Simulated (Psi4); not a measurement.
# As2 (SMILES [As]#[As]) at PBE/aug-pcseg-2 (sweep point 3)

What is the vertical singlet–triplet gap of As2 at PBE/aug-pcseg-2 (sweep point 3)? 

The results are computed with Psi4 1.11.

**What is known from experiment.**

The values describe the free arsenic dimer and come from reference works. For the ground state, X ¹Σg⁺, the compiled equilibrium bond length is 2.103 Å [1] and the compiled harmonic frequency ωe is 429.6 cm⁻¹ [1]. Both refer to the minimum of the potential curve, so a computed bond length and harmonic frequency can be set directly beside them.

The dissociation energy is given as 3.96 eV [1], 91 kcal/mol [3] and 91.6 kcal/mol [4], the last being an old compiled value. The three agree to within 1 kcal/mol, but reference works often draw on the same measurements, so this need not be independent confirmation. The energy is that of breaking the whole triple bond, and the separated atoms have to be computed in their spin-polarised quartet ground state.

The first ionisation potential is compiled as 9.69 eV [2]. It is a difference in total energy between cation and molecule, not an orbital energy.

The enthalpy of formation of the gas from the elements is listed as 53.30 kcal/mol at 0 K [5] and 53.1 kcal/mol at 298.15 K [5]. These are old values and later evaluations are lower, so neither is a sound benchmark. The comparison would also test the description of solid arsenic, the reference state, as much as that of the molecule.

Sources

[1] a printed reference work, on molecular orbitals and spectroscopic parameters of dimers
[2] a printed reference work, on ionic radii, ionisation potentials and electron affinities
[3] a printed reference work, on polar covalent bond energies of small molecules
[4] a printed reference work, on covalent bond energies and electronegativity of elements
[5] a printed reference work, on standard thermochemical data for arsenic and barium compounds

The runs below aren't set against these values.

### 1 The system as given

The species is As2 (2 atoms), meant as a singlet with charge 0. SMILES: `[As]#[As]`. Geometry: a GFN2-xTB relaxation, a rough one for these elements and not checked as a minimum.

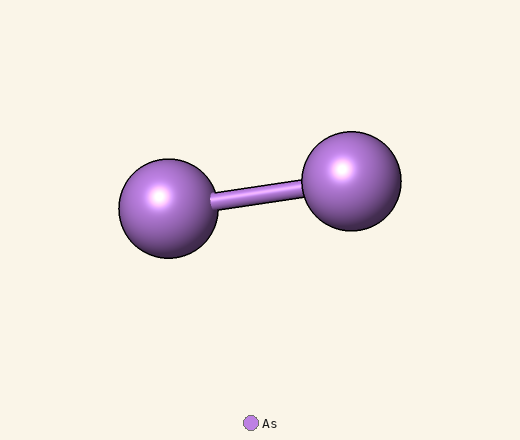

The structure, seen from a chosen angle (arsenic purple).

### 2 A single-point energy at PBE/aug-pcseg-2 (sweep point 3)

run.py reads:

```python
import psi4

psi4.set_memory('1600 MB')
psi4.set_num_threads(1)
psi4.set_output_file('run.log', False)

molecule = psi4.geometry("""
0 1
As     0.00000000     0.00000000     0.00000000
As     0.00000000     0.00000000     3.95702981
units bohr
symmetry c1
""")

psi4.set_options({
    'basis': 'aug-pcseg-2',
    'reference': 'rks',
    'puream': True,
    'scf_type': 'pk',
    'dft_radial_points': 99,
    'dft_spherical_points': 590,
})

E, wfn = psi4.energy("PBE", molecule=molecule, return_wfn=True)
print('E =', round(E, 9))
```

Launch:

```bash
$ python run.py
```

run.log:

```text
[...]
  Running in c1 symmetry.
[...]
  Nuclear repulsion =  275.206418017861722
[...]
  Multiplicity = 1
[...]
  Nalpha       = 33
  Nbeta        = 33
[...]
    Number of basis functions: 118
[...]
   @RKS iter   1: -4469.48804723737612   -4.18813e+00   2.36248e-02 DIIS/ADIIS
[...]
   @RKS iter   7: -4471.19664631934302   -4.08383e-07   5.12295e-07 DIIS
[...]
    Orbital Energies [Eh]
    ---------------------
    Doubly Occupied:
       1A   -424.032727     2A   -424.032727     3A    -53.144806
       4A    -53.144801     5A    -47.521424     6A    -47.521424
       7A    -47.521424     8A    -47.521424     9A    -47.519451
      10A    -47.519449    11A     -6.738930    12A     -6.738772
      13A     -4.842921    14A     -4.842921    15A     -4.842822
      16A     -4.842822    17A     -4.838322    18A     -4.837057
      19A     -1.520890    20A     -1.516846    21A     -1.516846
      22A     -1.516182    23A     -1.516182    24A     -1.515853
      25A     -1.515853    26A     -1.510211    27A     -1.510211
      28A     -1.505933    29A     -0.608876    30A     -0.439958
      31A     -0.250476    32A     -0.242658    33A     -0.242658
[...]
  @RKS Final Energy: -4471.19664631934302
   => Energetics <=
    Nuclear Repulsion Energy =            275.2064180178617221
    One-Electron Energy =               -6779.3299054406643336
    Two-Electron Energy =                2198.4071031399721505
    DFT Exchange-Correlation Energy =    -165.4802620365122152
    Empirical Dispersion Energy =           0.0000000000000000
    VV10 Nonlocal Energy =                  0.0000000000000000
    Total Energy =                      -4471.1966463193430172
[...]
 Multipole Moments:
 ------------------------------------------------------------------------------------
     Multipole            Electronic (a.u.)      Nuclear  (a.u.)        Total (a.u.)
 ------------------------------------------------------------------------------------
 L = 1.  Multiply by 2.5417464519 to convert [e a0] to [Debye]
 Dipole X            :          0.0000000            0.0000000            0.0000000
 Dipole Y            :          0.0000000            0.0000000            0.0000000
 Dipole Z            :         -0.0000000            0.0000000           -0.0000000
 Magnitude           :                                                    0.0000000
[...]
```

The script printed:

```text
E = -4471.196646319
```

Wall time 7.2 s (1 thread of Intel Xeon 6975P-C (Granite Rapids), shared host); peak memory 0.76 GiB.

### 3 The triplet, same level

job.py reads:

```python
import psi4

psi4.set_memory('1600 MB')
psi4.set_num_threads(1)
psi4.set_output_file('as2.out', False)

molecule = psi4.geometry("""
0 3
As     0.00000000     0.00000000     0.00000000
As     0.00000000     0.00000000     3.95702981
units bohr
symmetry c1
""")

psi4.set_options({
    'reference': 'uks',
    'puream': True,
    'scf_type': 'pk',
    'dft_radial_points': 99,
    'dft_spherical_points': 590,
    'maxiter': 150,
})

E, wfn = psi4.energy('pbe/aug-pcseg-2', return_wfn=True)
print(f'total energy {E:.8f} hartree = {E * 27.211386:.5f} eV')
```

Launch:

```bash
$ python job.py
```

as2.out:

```text
[...]
  Running in c1 symmetry.
[...]
  Nuclear repulsion =  275.206418017861722
[...]
  Multiplicity = 3
[...]
  Nalpha       = 34
  Nbeta        = 32
[...]
    Number of basis functions: 118
[...]
   @UKS iter   1: -4469.37759982168154   -4.07768e+00   2.36492e-02 ADIIS/DIIS
[...]
   @UKS iter  10: -4471.10744184412943   -5.90510e-07   6.71565e-07 DIIS
[...]
   @S^2 Observed:                2.005878370E+00
[...]
    Orbital Energies [Eh]
    ---------------------
    Alpha Occupied:
       1A   -424.034786     2A   -424.034786     3A    -53.147233
       4A    -53.147227     5A    -47.524537     6A    -47.524537
       7A    -47.523731     8A    -47.523730     9A    -47.521910
      10A    -47.521909    11A     -6.742810    12A     -6.742648
      13A     -4.847359    14A     -4.847257    15A     -4.846229
      16A     -4.846129    17A     -4.842593    18A     -4.841308
      19A     -1.525878    20A     -1.521751    21A     -1.521566
      22A     -1.521372    23A     -1.520866    24A     -1.520843
      25A     -1.519900    26A     -1.515789    27A     -1.514090
      28A     -1.510363    29A     -0.635887    30A     -0.453691
      31A     -0.278588    32A     -0.259810    33A     -0.256869
      34A     -0.155930
[...]
  @UKS Final Energy: -4471.10744184412943
   => Energetics <=
    Nuclear Repulsion Energy =            275.2064180178617221
    One-Electron Energy =               -6778.9794235732842935
    Two-Electron Energy =                2198.1887725130682156
    DFT Exchange-Correlation Energy =    -165.5232088017750129
    Empirical Dispersion Energy =           0.0000000000000000
    VV10 Nonlocal Energy =                  0.0000000000000000
    Total Energy =                      -4471.1074418441294256
[...]
 Multipole Moments:
 ------------------------------------------------------------------------------------
     Multipole            Electronic (a.u.)      Nuclear  (a.u.)        Total (a.u.)
 ------------------------------------------------------------------------------------
 L = 1.  Multiply by 2.5417464519 to convert [e a0] to [Debye]
 Dipole X            :         -0.0000000            0.0000000           -0.0000000
 Dipole Y            :         -0.0000000            0.0000000           -0.0000000
 Dipole Z            :          0.0000000            0.0000000            0.0000000
 Magnitude           :                                                    0.0000000
[...]
```

The script printed:

```text
total energy -4471.10744184 hartree = -121665.03045 eV
```

It took 11 s on 1 thread of Intel Xeon 6975P-C (Granite Rapids), shared host; peak memory 0.76 GiB.

### 4 What came out

At PBE/aug-pcseg-2 (sweep point 3):

| quantity | value |
| --- | --- |
| singlet: total energy | -4471.19665 Eh |
| singlet: dipole moment | 0.00 D |
| singlet: HOMO energy | -6.60 eV |
| singlet: LUMO energy | -3.43 eV |
| singlet: HOMO–LUMO gap | 3.17 eV |
| triplet: total energy | -4471.10744 Eh |
| triplet: dipole moment | 0.00 D |
| triplet: HOMO energy (highest over α and β) | -4.24 eV |
| triplet: ⟨S²⟩ | 2.006 |
| vertical energy of the triplet above the singlet | 2.427 eV |

In words: At this shape the triplet lies 2.43 eV (56 kcal/mol) above the singlet.
